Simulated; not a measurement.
# AsH3 (SMILES [H][As]([H])[H]) at CCSDT/STO-3G

Aim: the vertical electron affinity of AsH3 at CCSDT/STO-3G, from 2 runs. 

The calculation is run with an electronic-structure code.

32 further runs of the same task are left out: 2 that didn't finish, 30 set aside as unsound or not needed.

**Experimental background.**

The values below, all compiled in reference works, refer to gaseous AsH₃ unless AsD₃ is named. The equilibrium As–H distance from microwave and infrared spectroscopy is 1.511 Å, with an equilibrium H–As–H angle of 92.1° [7]; this geometry is the direct counterpart of an optimised structure. Other compiled distances are 152 pm [6] and 1.5192 ± 0.002 Å, the latter being the lower end of a reported range [5]. Other values for the angle are 91.8° [8] and 91.6° [9]. A rotational constant of 3.723 cm⁻¹ is also listed [15], but it is an old value and lies below the usual B₀, near 3.75 cm⁻¹. The dipole moment is given as 0.22 D [13], which agrees with the usual value, and as 0.20 D [14], which is slightly low. The ⁷⁵As quadrupole coupling constant e²Qq is −160.1 ± 0.4 MHz in AsH₃ and −165.9 ± 0.4 MHz in AsD₃ [13]. Both are old values, and later work on AsH₃ gives a magnitude larger by roughly 2 to 3 MHz, well outside the quoted uncertainty.

The fundamentals of AsH₃ are listed as ν₁ = 2116, ν₂ = 905, ν₃ = 2123 and ν₄ = 1003 cm⁻¹ [13]. A second set, from infrared and Raman spectra of the gas, has ν₁ = 2122, ν₂ = 906 and ν₄ = 1005 cm⁻¹ [12]. For ν₁ the lower value is the closer to modern work, while both values of ν₄ are a few cm⁻¹ too high. For AsD₃ the fundamentals are ν₁ = 1523, ν₂ = 660, ν₃ = 1529 and ν₄ = 714 cm⁻¹ [13]. Anharmonicity matters most for the stretches: harmonic frequencies should lie above the observed ones by roughly 90 cm⁻¹ in AsH₃ and by about half as much in AsD₃. Ultraviolet photoelectron spectroscopy gives two sets of energies for ionisation from the 2a₁ orbital, which leaves the ion in its ²A₁ state. The adiabatic values are 9.89 ± 0.01 and 10.06 ± 0.03 eV, and the vertical ones 10.51 ± 0.01 and 10.58 ± 0.02 eV [11]. The adiabatic pair thus differs by 0.17 eV, far more than the stated uncertainties. For the ²E ion state the adiabatic and vertical energies are 11.9 ± 0.1 and 12.9 ± 0.1 eV [11]. The ultraviolet absorption of the neutral molecule has a maximum at 183 nm [10]. The enthalpy of formation from the elements at 298 K is 15.88 kcal/mol [1], also given as 15.9 kcal/mol [2]; at 0 K it is 17.70 kcal/mol [3]. The standard molar entropy at 298.15 K is 222.78 J/(mol K) [4]. The dissociation energy of the H₂As–H bond is listed as 319.2 kJ/mol [10], which is best read as a bond enthalpy near room temperature. A static well depth would be higher by roughly 20 kJ/mol, mainly because zero-point energy is lost when the bond breaks.

Sources

[1] a printed reference work, on standard thermochemical properties of inorganic compounds
[2] a printed reference work, on standard thermodynamic properties of elements and inorganic compounds
[3] a printed reference work, on standard thermochemical data for arsenic and barium compounds
[4] a printed reference work, on thermodynamic functions of common elements and compounds
[5] a printed reference work, on bonding and structure of organoarsenic and organoantimony compounds
[6] a printed reference work, on bonding and hybridisation in main-group hydrides
[7] a printed reference work, on gas-phase structures of small inorganic molecules
[8] a printed reference work, on bond lengths and angles of gas-phase molecules
[9] a printed reference work, on XH stretching frequencies of simple hydrides
[10] a printed reference work, on structure and properties of AH3 type molecules
[11] a printed reference work, on ultraviolet photoelectron ionization energies of small molecules
[12] a printed reference work, on spectroscopy and analysis of organoarsenic and related compounds
[13] a printed reference work, on properties of arsenic, antimony and bismuth trihydrides
[14] a printed reference work, on dipole moments and liquid properties of inorganic substances
[15] a printed reference work, on rotational constants and geometries of four-atomic molecules

The runs below aren't set against these values.

### Step 1. The structure to begin with

AsH3: 4 atoms, total charge 0, spin state singlet. As SMILES, `[H][As]([H])[H]`. Geometry: a GFN2-xTB relaxation, a rough one for these elements and not checked as a minimum.

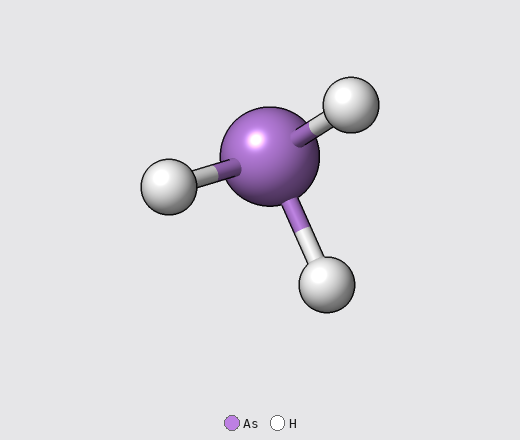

The structure, seen from a chosen angle (arsenic purple, hydrogen white).

### Step 2. A single-point energy at CCSDT/STO-3G

job.yaml reads:

```yaml
basis:
  gaussian:
    orbitals: STO-3G
crystal:
  periodic: [false, false, false]
  atoms:
    - symbol: As
      position_ang: [-0.004370, 0.005540, 0.655970]
    - symbol: H
      position_ang: [1.216520, -0.029700, -0.207950]
    - symbol: H
      position_ang: [-0.582780, 1.061080, -0.232340]
    - symbol: H
      position_ang: [-0.629370, -1.036930, -0.215680]
correlation:
  method: ccsdt
  frozen_orbitals: {As: 9, H: 0}
accuracy: high
scf:
  omitted_lower_state_checks: [cluster_reference, increment]
```

On the command line:

```sh
$ dft run job.yaml --threads 1 --pin off --max-ram 2610MiB --events-out events.jsonl --progress --plain --runs-dir runs
```

What it wrote (excerpt; [...] marks lines left out):

```text
Warning: RAYON_NUM_THREADS=1 ignored (pool sized by the plan → 1); use --threads N
Functional definition: HF
  name "HF"
[...]
262 factors; integrals over basis functions are off by at most 5.9e-9 eV
[...]
mean field -60164.64271204 eV, -2211.0098386079 hartree, gradient 1.1e-8 eV, S^2 0.000000; 0 other end points of the search recorded, 0 dependent functions left out
9 core orbitals not correlated: weight in the atoms' cores, before any rotation towards them, 1.000 or more for the frozen orbitals, at most 0.000 for the correlated occupied ones
reference -60164.64271204 eV, -2211.0098386079 hartree; 9, 9 occupied and 3, 3 virtual orbitals, 262 factors
second order -1.06115302 eV of doubles, -0.00000000 eV of singles
cycle   1  -1.40348186 eV  change   -3.4e-1 eV  update   5.1e-2
[...]
cycle  16  -1.60461968 eV  change  -4.6e-11 eV  update   1.5e-9
Total energy: -60166.24733172 eV, -2211.0688072935 hartree
Checks for a lower state left out: cluster_reference, increment
```

It took 0.2 s on 1 thread of Arm Neoverse V1, shared host.

### Step 3. The doublet anion, same level

input.yaml reads:

```yaml
basis:
  gaussian: {orbitals: STO-3G}
crystal:
  periodic: [false, false, false]
  atoms:
    - {symbol: As, position_ang: [-0.004370, 0.005540, 0.655970]}
    - {symbol: H, position_ang: [1.216520, -0.029700, -0.207950]}
    - {symbol: H, position_ang: [-0.582780, 1.061080, -0.232340]}
    - {symbol: H, position_ang: [-0.629370, -1.036930, -0.215680]}
scf: {omitted_lower_state_checks: [cluster_reference, increment]}
magnetization: {spin_polarized: true, initial_magnetization: 1}
total_charge: -1
accuracy: high
correlation: {method: ccsdt, frozen_orbitals: {As: 9, H: 0}}
```

On the command line:

```sh
$ dft run input.yaml --threads 1 --pin off --max-ram 2610MiB --events-out events.jsonl --progress --plain --runs-dir runs
```

What it wrote (excerpt; [...] marks lines left out):

```text
Warning: RAYON_NUM_THREADS=1 ignored (pool sized by the plan → 1); use --threads N
[... 2 set-up lines as earlier in the session ...]
[...]
262 factors; integrals over basis functions are off by at most 5.9e-9 eV
[...]
mean field -60153.80289608 eV, -2210.6114827190 hartree, gradient 1.4e-8 eV, S^2 0.763441; 4 other end points of the search recorded, 0 dependent functions left out
9 core orbitals not correlated: weight in the atoms' cores, before any rotation towards them, 1.000 or more for the frozen orbitals, at most 0.000 for the correlated occupied ones
reference -60153.80289608 eV, -2210.6114827190 hartree; 10, 9 occupied and 2, 3 virtual orbitals, 262 factors
second order -0.78352375 eV of doubles, -0.00000000 eV of singles
cycle   1  -1.04987837 eV  change   -2.7e-1 eV  update   4.9e-2
[...]
cycle  31  -1.24446753 eV  change   5.3e-10 eV  update   1.8e-9
Total energy: -60155.04736361 eV, -2210.6572160571 hartree
Checks for a lower state left out: cluster_reference, increment
```

It took 0.76 s on 1 thread of Arm Neoverse V1, shared host.

### Step 4. What came out

At CCSDT/STO-3G, 9 core orbitals frozen:

| quantity | value |
| --- | --- |
| singlet AsH3: total energy | -2211.06881 Eh |
| singlet AsH3: correlation energy (9 core orbitals frozen) | -59.0 mEh |
| singlet AsH3: T1 diagnostic | 0.004 |
| doublet anion: total energy | -2210.65722 Eh |
| doublet anion: correlation energy (9 core orbitals frozen) | -45.7 mEh |
| doublet anion: ⟨S²⟩ of the reference determinant | 0.763 |
| doublet anion: T1 diagnostic | 0.050 |
| vertical electron affinity (to the doublet anion) | -11.200 eV |

The anion lies 11.20 eV (258 kcal/mol) above the neutral: the electron isn't bound at this level, and such a value depends on the basis. Without diffuse functions anions come out too high. In a minimal basis such a difference can be off by several eV, whatever the method. The T1 diagnostic (doublet anion) of 0.050 is above the customary mark for such species, so a single reference may not serve.
